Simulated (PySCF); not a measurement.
**LiCl (SMILES [Li][Cl]) at CCSD(T)/cc-pVTZ**

What is the energy change on altering one bond length of LiCl at CCSD(T)/cc-pVTZ? The job is set up through a Python script.

The results are computed with PySCF 2.14.0.

2 further runs of the same task are left out: 2 set aside as unsound or not needed.

**Experimental background.**

The values below are compiled in reference works and serve as a general check on a calculation, not as a fine test. They refer to the isolated molecule, not to the rock-salt crystal or to the dimer that is also present in the vapour.

The structure of the X ¹Σ⁺ ground state is known from molecular spectroscopy, with an equilibrium bond length r_e of 2.021 Å and a rotational constant B_e of 0.7065 cm⁻¹ [1]. A second compilation gives the equilibrium distance as 2.02 Å [6]. The rotational constant depends on the isotopic masses, and together with r_e it fits ⁷Li³⁵Cl.

The harmonic wavenumber ω_e of the same state is 643.3 cm⁻¹ [1]. A gas-phase Li–Cl stretch compiled from vibrational spectroscopy is put at 643 cm⁻¹ [8], which is the same number after rounding.

The electric dipole moment is listed as 7.09 D [6], 7.13 D [7] and 23.80 × 10⁻³⁰ C m [2], the last being equivalent to about 7.1 D. The two values in debye differ by 0.04 D.

For the bond energy, the compiled values are 469 kJ/mol, described as D_e for dissociation to neutral atoms [2], 464 kJ/mol [3] and 112 kcal/mol [4]. The two values in kJ/mol differ by 5 kJ/mol, and the third, once converted, lies close to the higher of them.

The first ionisation energy of the monomer is 9.57 eV [5].

One value is doubtful as labelled: a stretch of 641 cm⁻¹, described as the fundamental [2]. Anharmonicity places the fundamental of LiCl roughly 9 cm⁻¹ below ω_e, whereas this value is only about 2 cm⁻¹ below, so it is probably a harmonic constant.

Sources

[1] a printed reference work, on spectroscopic constants of diatomic molecules
[2] a printed reference work, on ionic bonding in gas-phase alkali halide molecules
[3] a printed reference work, on melting points, boiling points and bond dissociation energies
[4] a printed reference work, on polar covalence and bond energies of gaseous halides
[5] a printed reference work, on gas-phase ionization energies and ion thermochemistry of chlorine compounds
[6] a printed reference work, on thermodynamic properties and molecular dipole moments tables
[7] a printed reference work, on bond lengths and dipole moments of small molecules
[8] a printed reference work, on vibrational frequencies versus valence and coordination number

This is context; the session makes no direct comparison.

**1. The structure to begin with**

The species is LiCl (2 atoms), meant as a singlet with charge 0. SMILES: `[Li][Cl]`. The coordinates come from a PBE0-D4/def2-TZVP relaxation.

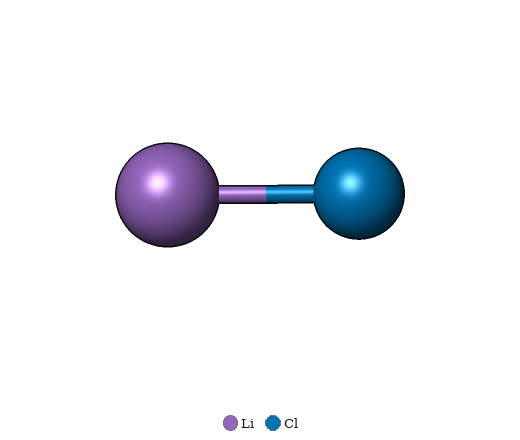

The structure, seen from a chosen angle (lithium purple, chlorine blue).

**2. The energy at CCSD(T)/cc-pVTZ**

File job.py:

```python
from pyscf import gto, cc

mol = gto.M(
    atom='''
Li     0.857060    -0.306110     0.430800
Cl    -0.857060     0.306110    -0.430800
''',
    basis='cc-pvtz',
    verbose=3,
    max_memory=1860,
)

mf = mol.RHF()
mf.conv_tol = 1e-10
mf.kernel()
if not mf.converged:
    mf = mf.newton().run(mf.mo_coeff, mf.mo_occ)

mycc = cc.CCSD(mf, frozen=5)
mycc.kernel()
e_t = mycc.ccsd_t()
energy = mycc.e_tot + e_t
print(f'total energy: {energy:.8f} hartree')
```

Run with:

```sh
$ OMP_NUM_THREADS=1 python job.py
```

The log of the run:

```text
converged SCF energy = -467.051154952519
E(CCSD) = -467.2833834349602  E_corr = -0.2322284824410276
CCSD(T) correction = -0.00828874669965328
total energy: -467.29167218 hartree
```

Wall time 2.9 s (1 thread of Arm Neoverse V2, shared host); peak memory 0.19 GiB.

**3. The distorted shape at the same level**

File job.py:

```python
from pyscf import gto, scf, cc

mol = gto.M(
    atom='''
Li       2.228328      -0.795876       1.120066
Cl      -0.857060       0.306110      -0.430800
''',
    verbose=4,
    charge=0,
    max_memory=1860,
    basis='cc-pvtz',
)

calc0 = scf.RHF(mol)
calc0.conv_tol = 1e-10
calc0.kernel()
if not calc0.converged:
    calc0 = calc0.newton().run(calc0.mo_coeff, calc0.mo_occ)

mycc = cc.CCSD(calc0, frozen=5)
mycc.kernel()
e_t = mycc.ccsd_t()
energy = mycc.e_tot + e_t
print('E(%s) = %.9f' % ('CCSD(T)', energy))
```

Run with:

```sh
$ OMP_NUM_THREADS=1 python job.py
```

The log of the run:

```text
PySCF version 2.14.0

[INPUT] num. atoms = 2
[INPUT] num. electrons = 20
[INPUT] charge = 0
[INPUT] spin (= nelec alpha-beta = 2S) = 0
[INPUT] symmetry False subgroup None
[INPUT] Mole.unit = angstrom
[INPUT] Symbol           X                Y                Z      unit          X                Y                Z       unit  Magmom
[INPUT]  1 Li     2.228328000000  -0.795876000000   1.120066000000 AA    4.210929635700  -1.503987669114   2.116617981437 Bohr   0.0
[INPUT]  2 Cl    -0.857060000000   0.306110000000  -0.430800000000 AA   -1.619608672320   0.578464063991  -0.814094014463 Bohr   0.0

nuclear repulsion = 7.44538598625049
number of shells = 18
number of NR pGTOs = 102
number of NR cGTOs = 64
basis = cc-pvtz
ecp = {}

[... 39 lines left out ...]
converged SCF energy = -466.961891757807
[... 12 lines left out ...]
Init t2, MP2 energy = -467.174023688077  E_corr(MP2) -0.21213193026995
[... 14 lines left out ...]
CCSD converged
[... 2 lines left out ...]
E(CCSD(T)) = -467.200036836
```

Run time: 3.3 s. Hardware: 1 thread of Arm Neoverse V2, shared host; peak memory 0.18 GiB.

**4. What came out**

Level: CCSD(T)/cc-pVTZ, 5 core orbitals frozen.

| quantity | value |
| --- | --- |
| first shape: total energy | -467.29167 Eh |
| first shape: dipole moment (Hartree–Fock density) | 7.17 D |
| first shape: HOMO energy (Hartree–Fock orbitals) | -10.31 eV |
| first shape: LUMO energy (Hartree–Fock orbitals) | -0.26 eV |
| first shape: HOMO–LUMO gap (Hartree–Fock orbitals) | 10.05 eV |
| first shape: correlation energy (5 core orbitals frozen) | -240.5 mEh |
| first shape: (T) correction | -8.29 mEh |
| first shape: T1 diagnostic | 0.006 |
| distorted shape: total energy | -467.20004 Eh |
| distorted shape: dipole moment (Hartree–Fock density) | 15.16 D |
| distorted shape: HOMO energy (Hartree–Fock orbitals) | -8.13 eV |
| distorted shape: LUMO energy (Hartree–Fock orbitals) | -1.63 eV |
| distorted shape: HOMO–LUMO gap (Hartree–Fock orbitals) | 6.50 eV |
| distorted shape: correlation energy (5 core orbitals frozen) | -238.1 mEh |
| distorted shape: (T) correction | -8.28 mEh |
| distorted shape: T1 diagnostic | 0.012 |
| energy change with the Li1–Cl2 bond stretched from 2.014 to 3.625 Å | 2.494 eV |

What this shows: With the Li1–Cl2 bond stretched from 2.014 to 3.625 Å the energy rises by 2.49 eV (58 kcal/mol). The first shape isn't relaxed at this level, so the change isn't measured from a minimum. The triples (first shape) make up 3.4 % of the correlation energy. The triples (distorted shape) make up 3.5 % of the correlation energy.
